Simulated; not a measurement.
# PBE0/cc-pVTZ run of AsH3 (SMILES [AsH3])

What is the vertical singlet–triplet gap of AsH3 at PBE0/cc-pVTZ? 

Program for the calculation: unnamed code.

35 further runs of the same task are left out: 1 that didn't finish, 34 set aside as unsound or not needed.

**Experimental background.**

The values below, all compiled in reference works, refer to gaseous AsH₃ unless AsD₃ is named. The equilibrium As–H distance from microwave and infrared spectroscopy is 1.511 Å, with an equilibrium H–As–H angle of 92.1° [7]; this geometry is the direct counterpart of an optimised structure. Other compiled distances are 152 pm [6] and 1.5192 ± 0.002 Å, the latter being the lower end of a reported range [5]. Other values for the angle are 91.8° [8] and 91.6° [9]. A rotational constant of 3.723 cm⁻¹ is also listed [15], but it is an old value and lies below the usual B₀, near 3.75 cm⁻¹. The dipole moment is given as 0.22 D [13], which agrees with the usual value, and as 0.20 D [14], which is slightly low. The ⁷⁵As quadrupole coupling constant e²Qq is −160.1 ± 0.4 MHz in AsH₃ and −165.9 ± 0.4 MHz in AsD₃ [13]. Both are old values, and later work on AsH₃ gives a magnitude larger by roughly 2 to 3 MHz, well outside the quoted uncertainty.

The fundamentals of AsH₃ are listed as ν₁ = 2116, ν₂ = 905, ν₃ = 2123 and ν₄ = 1003 cm⁻¹ [13]. A second set, from infrared and Raman spectra of the gas, has ν₁ = 2122, ν₂ = 906 and ν₄ = 1005 cm⁻¹ [12]. For ν₁ the lower value is the closer to modern work, while both values of ν₄ are a few cm⁻¹ too high. For AsD₃ the fundamentals are ν₁ = 1523, ν₂ = 660, ν₃ = 1529 and ν₄ = 714 cm⁻¹ [13]. Anharmonicity matters most for the stretches: harmonic frequencies should lie above the observed ones by roughly 90 cm⁻¹ in AsH₃ and by about half as much in AsD₃. Ultraviolet photoelectron spectroscopy gives two sets of energies for ionisation from the 2a₁ orbital, which leaves the ion in its ²A₁ state. The adiabatic values are 9.89 ± 0.01 and 10.06 ± 0.03 eV, and the vertical ones 10.51 ± 0.01 and 10.58 ± 0.02 eV [11]. The adiabatic pair thus differs by 0.17 eV, far more than the stated uncertainties. For the ²E ion state the adiabatic and vertical energies are 11.9 ± 0.1 and 12.9 ± 0.1 eV [11]. The ultraviolet absorption of the neutral molecule has a maximum at 183 nm [10]. The enthalpy of formation from the elements at 298 K is 15.88 kcal/mol [1], also given as 15.9 kcal/mol [2]; at 0 K it is 17.70 kcal/mol [3]. The standard molar entropy at 298.15 K is 222.78 J/(mol K) [4]. The dissociation energy of the H₂As–H bond is listed as 319.2 kJ/mol [10], which is best read as a bond enthalpy near room temperature. A static well depth would be higher by roughly 20 kJ/mol, mainly because zero-point energy is lost when the bond breaks.

Sources

[1] a printed reference work, on standard thermochemical properties of inorganic compounds
[2] a printed reference work, on standard thermodynamic properties of elements and inorganic compounds
[3] a printed reference work, on standard thermochemical data for arsenic and barium compounds
[4] a printed reference work, on thermodynamic functions of common elements and compounds
[5] a printed reference work, on bonding and structure of organoarsenic and organoantimony compounds
[6] a printed reference work, on bonding and hybridisation in main-group hydrides
[7] a printed reference work, on gas-phase structures of small inorganic molecules
[8] a printed reference work, on bond lengths and angles of gas-phase molecules
[9] a printed reference work, on XH stretching frequencies of simple hydrides
[10] a printed reference work, on structure and properties of AH3 type molecules
[11] a printed reference work, on ultraviolet photoelectron ionization energies of small molecules
[12] a printed reference work, on spectroscopy and analysis of organoarsenic and related compounds
[13] a printed reference work, on properties of arsenic, antimony and bismuth trihydrides
[14] a printed reference work, on dipole moments and liquid properties of inorganic substances
[15] a printed reference work, on rotational constants and geometries of four-atomic molecules

The runs below aren't set against these values.

## (1) Starting point

The species is AsH3 (4 atoms), meant as a singlet with charge 0. SMILES: `[AsH3]`. The shape is that of a PBE0-D4/def2-TZVP optimisation.

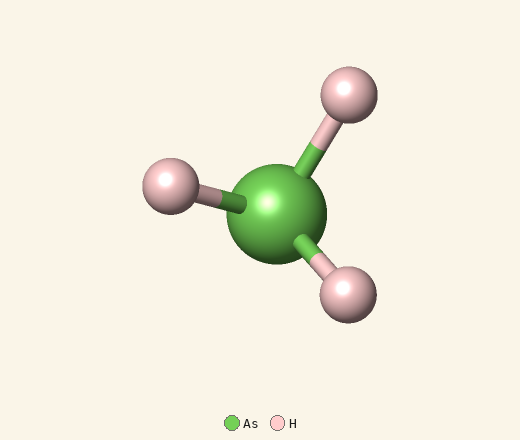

The structure, seen from a chosen angle (arsenic green, hydrogen pink).

## (2) A single-point energy at PBE0/cc-pVTZ

Contents of job.yaml:

```yaml
crystal:
  periodic: [false, false, false]
  atoms:
    - {symbol: As, position_ang: [-0.215800, 0.487600, -0.346000]}
    - {symbol: H, position_ang: [0.349900, 0.630300, 1.059400]}
    - {symbol: H, position_ang: [-1.068000, -0.705500, 0.061100]}
    - {symbol: H, position_ang: [0.933900, -0.412500, -0.774500]}
basis:
  gaussian: {orbitals: cc-pVTZ}
hamiltonian: {xc: pbe0}
accuracy: high
output: {orbitals: {seedname: orbitals}}
```

The run is started by

```bash
$ dft run job.yaml --threads 1 --pin off --max-ram 3480MiB --events-out events.jsonl --progress --plain --runs-dir runs
```

What it wrote:

```text
Warning: RAYON_NUM_THREADS=1 ignored (pool sized by the plan → 1); use --threads N
Functional definition: PBE0
  name "PBE0"
  parameter a = 0.25
  parameter kappa = 0.804
  parameter beta = 0.06672455060314922
  exchange = (1 - a)*pbe_x(kappa = kappa, mu = beta*pi^2/3) + a*exact_x
  correlation = pbe_c(beta = beta)
1362 factors; integrals over basis functions are off by at most 4.0e-9 eV
mean field evaluation 1: about -60883.2639 eV, gradient 9.4e0 eV
mean field evaluation 2: about -60883.4385 eV, gradient 3.7e0 eV
mean field evaluation 4: about -60883.4741 eV, gradient 4.8e-1 eV
mean field evaluation 8: about -60883.4886 eV, gradient 4.3e-3 eV
mean field evaluation 16: about -60883.4886 eV, gradient 2.0e-7 eV
mean field -60883.48862462 eV, -2237.4269386439 hartree, gradient 1.5e-8 eV, S^2 0.000000; 0 other end points of the search recorded, 0 dependent functions left out
reference -60883.48862672 eV, -2237.4269387212 hartree; 18, 18 occupied and 67, 67 virtual orbitals, 1362 factors
Total energy: -60883.48862672 eV, -2237.4269387212 hartree
```

Run time: 5.1 s. Hardware: 1 thread of Intel Xeon Platinum 8175M at 2.50GHz (Skylake/Cascade Lake), shared host; peak memory 0.21 GiB.

## (3) The triplet, same level

Contents of input.yaml:

```yaml
crystal:
  periodic: [false, false, false]
  atoms:
    - {symbol: As, position_ang: [-0.215800, 0.487600, -0.346000]}
    - {symbol: H, position_ang: [0.349900, 0.630300, 1.059400]}
    - {symbol: H, position_ang: [-1.068000, -0.705500, 0.061100]}
    - {symbol: H, position_ang: [0.933900, -0.412500, -0.774500]}
basis:
  gaussian:
    orbitals: cc-pVTZ
magnetization:
  spin_polarized: true
  initial_magnetization: 2
hamiltonian:
  xc: {name: PBE0}
accuracy: high
output: {orbitals: {seedname: orbitals}}
```

The run is started by

```bash
$ dft run input.yaml --threads 1 --pin off --max-ram 3480MiB --events-out events.jsonl --progress --plain --runs-dir runs
```

What it wrote, cut to the lines that bear on the results:

```text
Warning: RAYON_NUM_THREADS=1 ignored (pool sized by the plan → 1); use --threads N
[... 2 set-up lines as earlier in the session ...]
[...]
1362 factors; integrals over basis functions are off by at most 4.0e-9 eV
[...]
mean field -60877.61541927 eV, -2237.2111023283 hartree, gradient 1.4e-8 eV, S^2 2.006493; 8 other end points of the search recorded, 0 dependent functions left out
reference -60877.61542148 eV, -2237.2111024097 hartree; 19, 17 occupied and 66, 68 virtual orbitals, 1362 factors
Total energy: -60877.61542148 eV, -2237.2111024097 hartree
```

Wall time 70 s (1 thread of Intel Xeon Platinum 8175M at 2.50GHz (Skylake/Cascade Lake), shared host); peak memory 0.3 GiB.

## (4) What came out

At PBE0/cc-pVTZ:

| quantity | value |
| --- | --- |
| singlet: total energy | -2237.42694 Eh |
| singlet: HOMO energy | -7.83 eV |
| singlet: LUMO energy | 0.57 eV |
| singlet: HOMO–LUMO gap | 8.40 eV |
| triplet: total energy | -2237.21110 Eh |
| triplet: HOMO energy (highest over α and β) | -2.30 eV |
| triplet: ⟨S²⟩ | 2.006 |
| vertical energy of the triplet above the singlet | 5.873 eV |

At this shape the triplet lies 5.87 eV (567 kJ/mol) above the singlet.
